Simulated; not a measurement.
# CH6Si (methylsilane) at CCSD/STO-3G

What is the energy change on altering one bond length of CH6Si (methylsilane) at CCSD/STO-3G? 

The results are computed with an electronic-structure code.

47 further runs of the same task are left out: 1 that didn't finish, 46 set aside as unsound or not needed.

**What is known from experiment.**

Methylsilane is a symmetric rotor whose threefold axis runs along the C–Si bond. A compilation of rotational spectroscopy gives the rotational constant B, perpendicular to that axis, as 10968.96 MHz [5]. The compiled C–Si bond length is 1.867 Å [4], and the compiled electric dipole moment of the gas-phase molecule is 0.735 D [1].

The gas-phase heat of formation from the elements is listed as −8.0 kcal/mol, a compiled experimental value [3]. For breaking one Si–H bond to give CH₃SiH₂ and H, a reference work lists an enthalpy of 374.9 kJ/mol at 298 K [6]; this is an older value, and later work puts it higher. Zero-point energy, only partly offset by thermal terms, places this enthalpy roughly 20 kJ/mol below the static bond energy.

Fragmentation on ionization was studied in the gas phase by electron impact with the retarding potential difference method. The compiled appearance energies are 11.45 ± 0.05 eV for CH₄Si⁺, formed with loss of H₂, 11.80 ± 0.05 eV for CH₅Si⁺, formed with loss of H, and 14.05 ± 0.05 eV for CH₃Si⁺, formed with loss of H₂ and H [2]. Among these three channels, loss of H₂ thus opens first, 0.35 eV below loss of a hydrogen atom. These energies are onsets of ion formation, not adiabatic reaction energies.

Sources

[1] a printed reference work, on gas-phase electric dipole moments of small molecules
[2] a printed reference work, on ionization and appearance potentials of silicon compounds
[3] a printed reference work, on calculated and experimental heats of formation of molecules
[4] a printed reference work, on pi bonding and geometry of small molecules
[5] a printed reference work, on rotational energy levels of symmetric rotor molecules
[6] a printed reference work, on bond dissociation energies of polyatomic molecules

This is context; the session makes no direct comparison.

## Step 1: Starting point

CH6Si has 8 atoms, charge 0, and is taken as a singlet. As SMILES, `C[SiH3]`. The shape is that of a PBE0-D4/def2-TZVP optimisation.

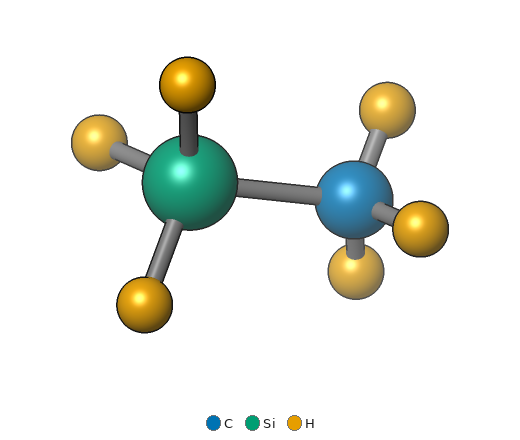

The structure, seen from a chosen angle (carbon blue, silicon teal, hydrogen amber).

## Step 2: A single-point energy at CCSD/STO-3G

Input file job.yaml:

```yaml
crystal:
  periodic: [false, false, false]
  atoms:
    - {symbol: C, position_ang: [-0.181500, 0.239740, -0.940300]}
    - {symbol: Si, position_ang: [0.162420, -0.214550, 0.841500]}
    - {symbol: H, position_ang: [-1.240470, 0.112510, -1.175580]}
    - {symbol: H, position_ang: [0.395470, -0.391420, -1.619800]}
    - {symbol: H, position_ang: [0.086600, 1.280720, -1.133860]}
    - {symbol: H, position_ang: [-0.624960, 0.646220, 1.765390]}
    - {symbol: H, position_ang: [1.605560, -0.040010, 1.159870]}
    - {symbol: H, position_ang: [-0.203110, -1.633210, 1.102780]}
basis:
  gaussian: {orbitals: STO-3G}
correlation: {method: ccsd, frozen_orbitals: {C: 1, H: 0, Si: 5}}
accuracy: high
scf: {omitted_lower_state_checks: [cluster_reference, increment]}
```

Started as:

```bash
$ dft run job.yaml --threads 1 --pin off --max-ram 3480MiB --events-out events.jsonl --progress --plain --runs-dir runs
```

Log:

```text
Warning: RAYON_NUM_THREADS=1 ignored (pool sized by the plan → 1); use --threads N
Functional definition: HF
  name "HF"
  exchange = exact_x
  correlation = 0
these checks for a lower state are left out or cut short: cluster_reference, increment
361 factors; integrals over basis functions are off by at most 5.4e-9 eV
mean field evaluation 1: about -8884.2731 eV, gradient 8.8e0 eV
mean field evaluation 2: about -8884.3138 eV, gradient 8.7e0 eV
mean field evaluation 4: about -8884.6502 eV, gradient 2.6e-1 eV
mean field evaluation 8: about -8884.6501 eV, gradient 4.2e-7 eV
mean field -8884.65008477 eV, -326.5048683833 hartree, gradient 3.6e-8 eV, S^2 0.000000; 0 other end points of the search recorded, 0 dependent functions left out
6 core orbitals not correlated: weight in the atoms' cores, before any rotation towards them, 1.000 or more for the frozen orbitals, at most 0.000 for the correlated occupied ones
reference -8884.65008477 eV, -326.5048683833 hartree; 7, 7 occupied and 7, 7 virtual orbitals, 361 factors
second order -2.62925613 eV of doubles, -0.00000000 eV of singles
cycle   1  -3.31308596 eV  change   -6.8e-1 eV  update   6.2e-2
cycle   2  -3.66042038 eV  change   -3.5e-1 eV  update   2.3e-2
cycle   3  -3.66959588 eV  change   -9.2e-3 eV  update   3.0e-3
cycle   4  -3.67197789 eV  change   -2.4e-3 eV  update   9.1e-4
cycle   5  -3.67210489 eV  change   -1.3e-4 eV  update   1.8e-4
cycle   6  -3.67205628 eV  change    4.9e-5 eV  update   3.8e-5
cycle   7  -3.67206838 eV  change   -1.2e-5 eV  update   1.0e-5
cycle   8  -3.67206900 eV  change   -6.2e-7 eV  update   2.9e-6
cycle   9  -3.67206730 eV  change    1.7e-6 eV  update   5.8e-7
cycle  10  -3.67206747 eV  change   -1.6e-7 eV  update   1.1e-7
cycle  11  -3.67206745 eV  change    1.6e-8 eV  update   2.5e-8
cycle  12  -3.67206747 eV  change   -1.4e-8 eV  update   1.3e-8
cycle  13  -3.67206722 eV  change    2.5e-7 eV  update   6.9e-8
cycle  14  -3.67206714 eV  change    7.8e-8 eV  update   2.3e-8
cycle  15  -3.67206713 eV  change    1.1e-8 eV  update   5.2e-9
cycle  16  -3.67206713 eV  change  -4.6e-10 eV  update   1.3e-9
Total energy: -8888.32215190 eV, -326.6398143613 hartree
Checks for a lower state left out: cluster_reference, increment
```

It took 0.14 s on 1 thread of Arm Neoverse V2, shared host.

## Step 3: The distorted shape, same level

Input file input.yaml:

```yaml
crystal:
  periodic: [false, false, false]
  atoms:
    - symbol: C
      position_ang: [-0.248526, -0.020508, -0.891909]
    - symbol: Si
      position_ang: [0.095394, -0.474798, 0.889891]
    - symbol: H
      position_ang: [-1.307496, -0.147738, -1.127189]
    - symbol: H
      position_ang: [0.328444, -0.651668, -1.571409]
    - symbol: H
      position_ang: [0.086600, 1.280720, -1.133860]
    - symbol: H
      position_ang: [-0.691986, 0.385972, 1.813781]
    - symbol: H
      position_ang: [1.538534, -0.300258, 1.208261]
    - symbol: H
      position_ang: [-0.270136, -1.893458, 1.151171]
basis:
  gaussian:
    orbitals: STO-3G
scf:
  omitted_lower_state_checks: [cluster_reference, increment]
accuracy: high
correlation:
  method: ccsd
  frozen_orbitals: {C: 1, H: 0, Si: 5}
```

Started as:

```bash
$ dft run input.yaml --threads 1 --pin off --max-ram 3480MiB --events-out events.jsonl --progress --plain --runs-dir runs
```

Log:

```text
Warning: RAYON_NUM_THREADS=1 ignored (pool sized by the plan → 1); use --threads N
[... 4 set-up lines as earlier in the session ...]
these checks for a lower state are left out or cut short: cluster_reference, increment
361 factors; integrals over basis functions are off by at most 1.0e-8 eV
mean field evaluation 1: about -8882.9903 eV, gradient 9.2e0 eV
mean field evaluation 2: about -8883.0239 eV, gradient 9.1e0 eV
mean field evaluation 4: about -8883.4122 eV, gradient 5.0e-1 eV
mean field evaluation 8: about -8883.4128 eV, gradient 5.1e-7 eV
mean field -8883.41284166 eV, -326.4594005374 hartree, gradient 3.9e-8 eV, S^2 0.000000; 0 other end points of the search recorded, 0 dependent functions left out
6 core orbitals not correlated: weight in the atoms' cores, before any rotation towards them, 1.000 or more for the frozen orbitals, at most 0.000 for the correlated occupied ones
reference -8883.41284166 eV, -326.4594005374 hartree; 7, 7 occupied and 7, 7 virtual orbitals, 361 factors
second order -2.88453388 eV of doubles, -0.00000000 eV of singles
cycle   1  -3.63023632 eV  change   -7.5e-1 eV  update   6.8e-2
cycle   2  -4.03259249 eV  change   -4.0e-1 eV  update   2.7e-2
cycle   3  -4.04539878 eV  change   -1.3e-2 eV  update   3.8e-3
cycle   4  -4.04864291 eV  change   -3.2e-3 eV  update   1.2e-3
cycle   5  -4.04880480 eV  change   -1.6e-4 eV  update   2.6e-4
cycle   6  -4.04878154 eV  change    2.3e-5 eV  update   6.1e-5
cycle   7  -4.04880939 eV  change   -2.8e-5 eV  update   1.5e-5
cycle   8  -4.04881196 eV  change   -2.6e-6 eV  update   4.8e-6
cycle   9  -4.04880909 eV  change    2.9e-6 eV  update   1.5e-6
cycle  10  -4.04880904 eV  change    5.3e-8 eV  update   4.5e-7
cycle  11  -4.04880901 eV  change    3.2e-8 eV  update   1.1e-7
cycle  12  -4.04880905 eV  change   -3.9e-8 eV  update   3.0e-8
cycle  13  -4.04880904 eV  change    5.3e-9 eV  update   1.7e-8
cycle  14  -4.04880885 eV  change    1.9e-7 eV  update   7.6e-8
cycle  15  -4.04880878 eV  change    6.8e-8 eV  update   2.2e-8
cycle  16  -4.04880878 eV  change    3.2e-9 eV  update   5.3e-9
cycle  17  -4.04880878 eV  change   -1.1e-9 eV  update   1.6e-9
cycle  18  -4.04880878 eV  change  -9.7e-10 eV  update  4.6e-10
Total energy: -8887.46165044 eV, -326.6081915158 hartree
Checks for a lower state left out: cluster_reference, increment
```

It took 0.14 s on 1 thread of Arm Neoverse V2, shared host.

## Step 4: Outcome

At CCSD/STO-3G, 6 core orbitals frozen:

```
                                                         quantity          value
                                        first shape: total energy  -326.63981 Eh
         first shape: correlation energy (6 core orbitals frozen)     -134.9 mEh
                                       first shape: T1 diagnostic          0.003
                                    distorted shape: total energy  -326.60819 Eh
     distorted shape: correlation energy (6 core orbitals frozen)     -148.8 mEh
                                   distorted shape: T1 diagnostic          0.003
energy change with the C1–H5 bond stretched from 1.092 to 1.365 Å       0.861 eV
```

**Reading.** With the C1–H5 bond stretched from 1.092 to 1.365 Å the energy rises by 0.86 eV (83.0 kJ/mol). The first shape isn't relaxed at this level, so the change isn't measured from a minimum. The minimal basis adds a large error of its own.
